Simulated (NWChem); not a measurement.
**GeH3F (fluorogermane), step by step**

We compute a geometry optimisation (B3LYP5/6-311+G**/LANL2DZ), then the harmonic vibrations, then the charge distribution of GeH3F (fluorogermane). 

The results are computed with NWChem 7.3.0.

6 further runs of the same task are left out: 1 that didn't finish, 5 set aside as unsound or not needed.

**What is known from experiment.**

Vibrational spectroscopy of the gas gives all six fundamentals of this C₃ᵥ molecule, here as compiled values. The Ge–H stretches lie at 2120.6 cm⁻¹ (ν₁, a₁) and 2131.8 cm⁻¹ (ν₄, e) [1]. The GeH₃ deformations follow at 859.0 cm⁻¹ (ν₂, a₁) and 874.2 cm⁻¹ (ν₅, e), the Ge–F stretch at 689.1 cm⁻¹ (ν₃, a₁) and the GeH₃ rock at 642.5 cm⁻¹ (ν₆, e) [1]. These are observed fundamentals, so they include anharmonicity. It matters most for the Ge–H stretches, where harmonic wavenumbers lie higher by very roughly 70 cm⁻¹.

Microwave and infrared spectroscopy together give a Ge–F bond length of 1.732 Å in the gas, also a compiled value [2]. Zero-point motion generally makes a bond length derived from rotational constants slightly longer than the equilibrium one, here by perhaps a few thousandths of an ångström.

Photoelectron spectroscopy of the gas gives a compiled vertical ionisation energy of 12.3 eV for the 2e orbital [3]. The label counts valence orbitals only, since an all-electron numbering would also include e orbitals of the germanium core. The matching calculated quantity is the energy difference between cation and neutral molecule, both at the neutral geometry; an adiabatic value would also include the relaxation of the cation.

Sources

[1] a printed reference work, on vibrational frequencies of small polyatomic molecules
[2] a printed reference work, on gas-phase molecular structures, bond lengths and angles
[3] a printed reference work, on photoelectron ionization energies of small inorganic molecules

This is context; the session makes no direct comparison.

**1. The structure to begin with**

GeH3F has 5 atoms, charge 0, and is taken as a singlet. As SMILES, `[F][GeH3]`. All atoms were displaced at random from a relaxed shape. The run starts from this shape.

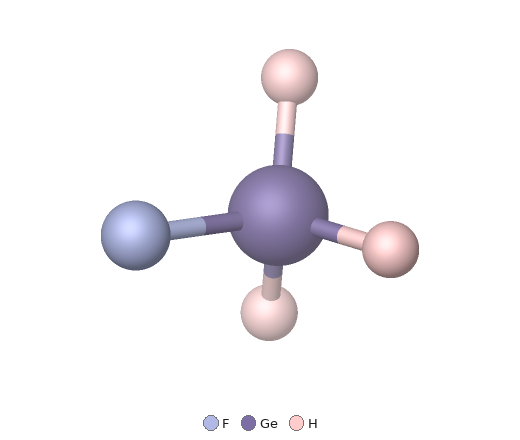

Viewed from a chosen angle; fluorine light blue, germanium purple, hydrogen pink.

**2. A structure relaxation at B3LYP5/6-311+G(d,p)/LANL2DZ (core potential) (run 1)**

fgeh3.nw reads:

```
start fgeh3
title "FGeH3"
memory total 2200 mb

geometry noautosym
  zmatrix
    F
    Ge 1 1.842824
    H 2 1.532909 1 105.38823
    H 2 1.492102 3 108.4054 1 -113.64191
    H 2 1.497087 4 120.1848 3 124.16206
  end
end

basis spherical bse
  * library 6-311+G** except Ge
  Ge library LANL2DZ
end

ecp bse
  Ge library LANL2DZ
end

dft
  xc vwn_5 0.19 lyp 0.81 hfexch 0.20 slater 0.80 becke88 nonlocal 0.72
  grid fine
  convergence energy 1e-07
  iterations 200
  mulliken
  noprint "final vectors analysis"
end

driver
  tight
  maxiter 50
end

task dft optimize
```

Launch:

```bash
$ nwchem fgeh3.nw > fgeh3.out
```

The program printed:

```text
[...]
          Wavefunction type:  closed shell.
          No. of atoms     :     5
          No. of electrons :    16
[...]
          Charge           :     0
          Spin multiplicity:     1
[...]
          AO basis - number of functions:    48
[...]
              XC Information
              --------------
                     Hartree-Fock (Exact) Exchange  0.200
                        Slater Exchange Functional  0.800 local
                    Becke 1988 Exchange Functional  0.720 non-local
                      VWN V Correlation Functional  0.190 local
              Lee-Yang-Parr Correlation Functional  0.810
[...]
 d= 0,ls=0.0,diis     1   -105.3481612636 -1.26D+02  2.30D-02  5.41D-01     1.0
[...]
         Total DFT energy =     -105.411526512127
[...]
  wavefunction    = closed shell
[...]
@    0    -105.41152651  0.0D+00  0.02368  0.01033  0.00000  0.00000      6.6
[...]
         Total DFT energy =     -105.414398896891
[...]
@    1    -105.41443206 -2.9D-03  0.00671  0.00447  0.07950  0.15084     16.0
[...]
@    6    -105.41546014 -2.8D-07  0.00005  0.00002  0.00034  0.00091     44.7
[...]
         Total DFT energy =     -105.415460069724
[...]
         Total DFT energy =   -105.415460069724
[...]
@    7    -105.41546007  6.6D-08  0.00001  0.00000  0.00010  0.00018     48.0
[...]
 d= 0,ls=0.0,diis     2   -105.4154600859  7.29D-09  2.54D-06  1.48D-07    49.6
         Total DFT energy =     -105.415460085866
      One electron energy =     -188.671586619615
           Coulomb energy =       75.011441012369
    Exchange-Corr. energy =      -12.628010805107
 Nuclear repulsion energy =       20.872696326488
[...]
         Total DFT energy =   -105.415460085866
[...]
                         DFT ENERGY GRADIENTS
    atom               coordinates                        gradient
                 x          y          z           x          y          z
   1 F       0.005394  -0.020996  -2.729653    0.000000   0.000000  -0.000002
   2 Ge      0.097969   0.002278   0.628818    0.000002  -0.000002   0.000003
   3 H       2.893035   0.013279   1.370507   -0.000001   0.000000  -0.000001
   4 H      -1.270830   2.407209   1.468700   -0.000001   0.000000   0.000000
   5 H      -1.260683  -2.396610   1.501769   -0.000000   0.000001   0.000000
[...]
@    8    -105.41546009 -1.6D-08  0.00000  0.00000  0.00002  0.00004     51.3
[...]
      Optimization converged
[...]
@    8    -105.41546009 -1.6D-08  0.00000  0.00000  0.00002  0.00004     51.3
[...]
```

Wall time 52 s (1 thread of Intel Xeon Platinum 8175M at 2.50GHz (Skylake/Cascade Lake), shared host); peak memory 0.12 GiB.

The path in brief:

```
step  energy from the first frame kept (eV)
   0                                 0.0000
   1                                -0.0791
   2                                -0.1003
   3                                -0.1062
   4                                -0.1070
   5                                -0.1070
   6                                -0.1070
   7                                -0.1070
   8                                -0.1070
```

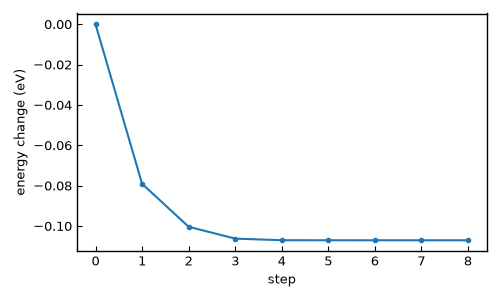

Energy along the run.

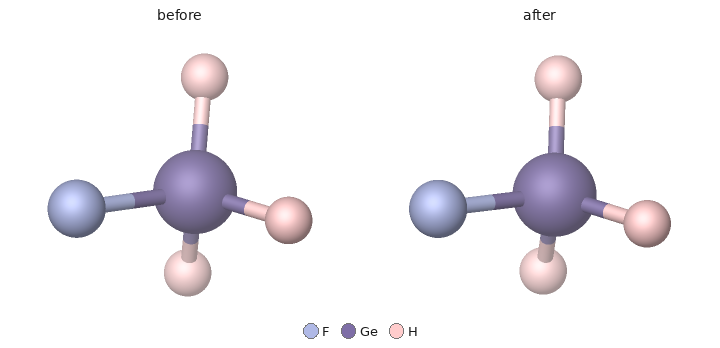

Before and after, at one scale.

After the run. Bond lengths: F1–Ge2 1.778 Å, Ge2–H3 1.530 Å, Ge2–H4 1.530 Å, Ge2–H5 1.530 Å. Angles: F1–Ge2–H3 106.4°, F1–Ge2–H4 106.4°, F1–Ge2–H5 106.4°, H3–Ge2–H4 112.3°, H3–Ge2–H5 112.3°, H4–Ge2–H5 112.3°.

**3. The harmonic vibrations at B3LYP5/6-311+G(d,p)/LANL2DZ (core potential) (run 2)**

fgeh3.nw reads:

```
start fgeh3
memory total 2200 mb
charge 0

geometry units au noautoz
   F      0.00539445    -0.02099633    -2.72965290
   Ge     0.09796913     0.00227835     0.62881825
   H      2.89303566     0.01327875     1.37050743
   H     -1.27082967     2.40720965     1.46869968
   H     -1.26068339    -2.39661029     1.50176957
end

basis spherical bse
   * library 6-311+G** except Ge
   Ge library LANL2DZ
end

ecp bse
   Ge library LANL2DZ
end

dft
   xc vwn_5 0.19 lyp 0.81 hfexch 0.20 slater 0.80 becke88 nonlocal 0.72
   grid fine
   convergence energy 1e-07
   iterations 200
   mulliken
   print low
end

task dft frequencies
```

Launch:

```bash
$ nwchem fgeh3.nw > fgeh3.out
```

The program printed:

```text
[...]
 Group name             C3
[...]
 d= 0,ls=0.0,diis     1   -105.3578990638 -1.26D+02  2.14D-02  5.10D-01     2.0
[...]
 d= 0,ls=0.0,diis     7   -105.4154601255 -4.04D-09  3.07D-07  2.25D-10    10.5
         Total DFT energy =     -105.415460125500
      One electron energy =     -188.670663893558
           Coulomb energy =       75.010395824960
    Exchange-Corr. energy =      -12.627886908002
 Nuclear repulsion energy =       20.872694851100
[...]
 Zero-Point correction to Energy  =   15.795 kcal/mol  (  0.025171 au)
 Thermal correction to Energy     =   17.948 kcal/mol  (  0.028601 au)
 Thermal correction to Enthalpy   =   18.540 kcal/mol  (  0.029545 au)
 Total Entropy                    =   60.363 cal/mol-K
   - Translational                =   39.577 cal/mol-K (mol. weight =  95.9438)
   - Rotational                   =   19.153 cal/mol-K (symmetry #  =        3)
   - Vibrational                  =    1.634 cal/mol-K
 Cv (constant volume heat capacity) =   10.415 cal/mol-K
   - Translational                  =    2.979 cal/mol-K
   - Rotational                     =    2.979 cal/mol-K
   - Vibrational                    =    4.456 cal/mol-K
[...]
 Normal Eigenvalue ||           Projected Infra Red Intensities
  Mode   [cm**-1]  || [atomic units] [(debye/angs)**2] [(KM/mol)] [arbitrary]
 ------ ---------- || -------------- ----------------- ---------- -----------
    1       -0.000 ||    0.000024           0.001         0.023       0.005
    2       -0.000 ||    0.001268           0.029         1.237       0.242
    3       -0.000 ||    0.000005           0.000         0.005       0.001
    4       -0.000 ||    0.005670           0.131         5.527       1.083
    5        0.000 ||    0.005692           0.131         5.549       1.087
    6        0.000 ||    0.001264           0.029         1.232       0.241
    7      621.003 ||    0.096902           2.236        94.465      18.511
    8      636.580 ||    0.046377           1.070        45.211       8.859
    9      636.584 ||    0.046373           1.070        45.207       8.859
   10      887.596 ||    0.081863           1.889        79.804      15.638
   11      887.603 ||    0.081866           1.889        79.807      15.639
   12      895.321 ||    0.153080           3.532       149.230      29.243
   13     2159.777 ||    0.121478           2.803       118.422      23.206
   14     2159.780 ||    0.121479           2.803       118.423      23.206
[...]
```

Run time: 1.9 min. Hardware: 1 thread of Intel Xeon Platinum 8175M at 2.50GHz (Skylake/Cascade Lake), shared host; peak memory 0.16 GiB.

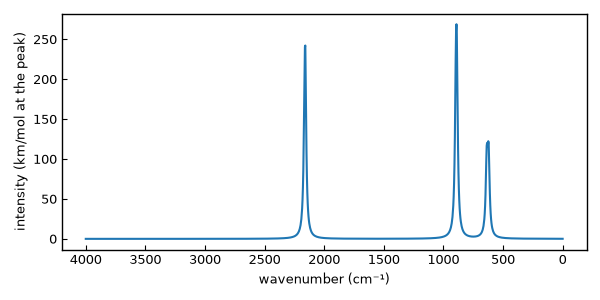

Harmonic infrared spectrum, unscaled, lines broadened by 10 cm⁻¹.

**4. The charge distribution at B3LYP5/6-311+G(d,p)/LANL2DZ (core potential) (run 3)**

fgeh3.nw reads:

```
start fgeh3
memory 2200 mb
charge 0

geometry units bohr noautosym noautoz
  F   0.00539445 -0.02099633 -2.72965290
  Ge  0.09796913  0.00227835  0.62881825
  H   2.89303566  0.01327875  1.37050743
  H  -1.27082967  2.40720965  1.46869968
  H  -1.26068339 -2.39661029  1.50176957
end

basis spherical bse
  F library 6-311+G**
  Ge library LANL2DZ
  H library 6-311+G**
end

ecp bse
  Ge library LANL2DZ
end

dft
  xc vwn_5 0.19 lyp 0.81 hfexch 0.20 slater 0.80 becke88 nonlocal 0.72
  grid fine
  convergence energy 1e-07
  maxiter 200
  mulliken
  print low
end

property
  dipole
  mulliken
  quadrupole
  moldenfile
  molden_norm janpa
end

task dft property
```

Launch:

```bash
$ nwchem fgeh3.nw > fgeh3.out
```

The program printed:

```text
[...]
 d= 0,ls=0.0,diis     1   -105.3579011538 -1.26D+02  2.14D-02  5.10D-01     1.0
[...]
 d= 0,ls=0.0,diis     7   -105.4154600982 -4.05D-09  3.02D-07  2.24D-10     5.0
         Total DFT energy =     -105.415460098184
      One electron energy =     -188.670663460910
           Coulomb energy =       75.010395319107
    Exchange-Corr. energy =      -12.627886807046
 Nuclear repulsion energy =       20.872694850665
[...]
      Total Density - Mulliken Population Analysis
     ---------------------------------------------
    Atom       Charge   Shell Charges
 -----------   ------   -------------------------------------------------------
    1 F    9     9.42   1.08  0.92  1.18  1.08  2.31  0.93  1.95 -0.10  0.07  0.00
    2 Ge   4     3.19   0.30  1.15  1.36  0.37
    3 H    1     1.13   0.24  0.64  0.24  0.01
    4 H    1     1.13   0.24  0.64  0.24  0.01
    5 H    1     1.13   0.24  0.64  0.24  0.01
[...]
   Dipole moment        2.9146191297 Debye(s)
             DMX        0.0803336337 DMXEFC        0.0000000000
             DMY        0.0201667808 DMYEFC        0.0000000000
             DMZ        2.9134420330 DMZEFC        0.0000000000
   -EFC- dipole         0.0000000000 DEBYE(S)
   Total dipole         2.9146191297 DEBYE(S)
[...]
```

It took 5.7 s on 1 thread of Intel Xeon Platinum 8175M at 2.50GHz (Skylake/Cascade Lake), shared host; peak memory 0.11 GiB.

Atomic charges (e):

```csv
atom,Löwdin
F1,-0.700
Ge2,+1.280
H3,-0.190
H4,-0.190
H5,-0.190
```

**5. Summary of results**

| quantity | value |
| --- | --- |
| run 1, B3LYP5/6-311+G**/LANL2DZ: total energy at the end | -105.41546 Eh |
| run 1, B3LYP5/6-311+G**/LANL2DZ: dipole moment | 2.91 D |
| run 2, B3LYP5/6-311+G**/LANL2DZ: lowest harmonic wavenumber | 621 cm⁻¹ |
| run 2, B3LYP5/6-311+G**/LANL2DZ: highest harmonic wavenumber | 2170 cm⁻¹ |
| run 2, B3LYP5/6-311+G**/LANL2DZ: zero-point energy | 66.1 kJ/mol |
| run 2, B3LYP5/6-311+G**/LANL2DZ: ideal-gas entropy at 298.15 K (symmetry number 3 as used) | 60.4 cal/(mol K) |

**Reading.** The optimisation (run 1, B3LYP5/6-311+G**/LANL2DZ) took 9 steps and changed the energy by -0.107 eV. All 9 modes (run 2, B3LYP5/6-311+G**/LANL2DZ) are real, so the shape is a minimum at this level. Mulliken charges (run 2, B3LYP5/6-311+G**/LANL2DZ) run from -0.42 on F1 to +0.81 on Ge2; in a basis this large or diffuse they mean little.
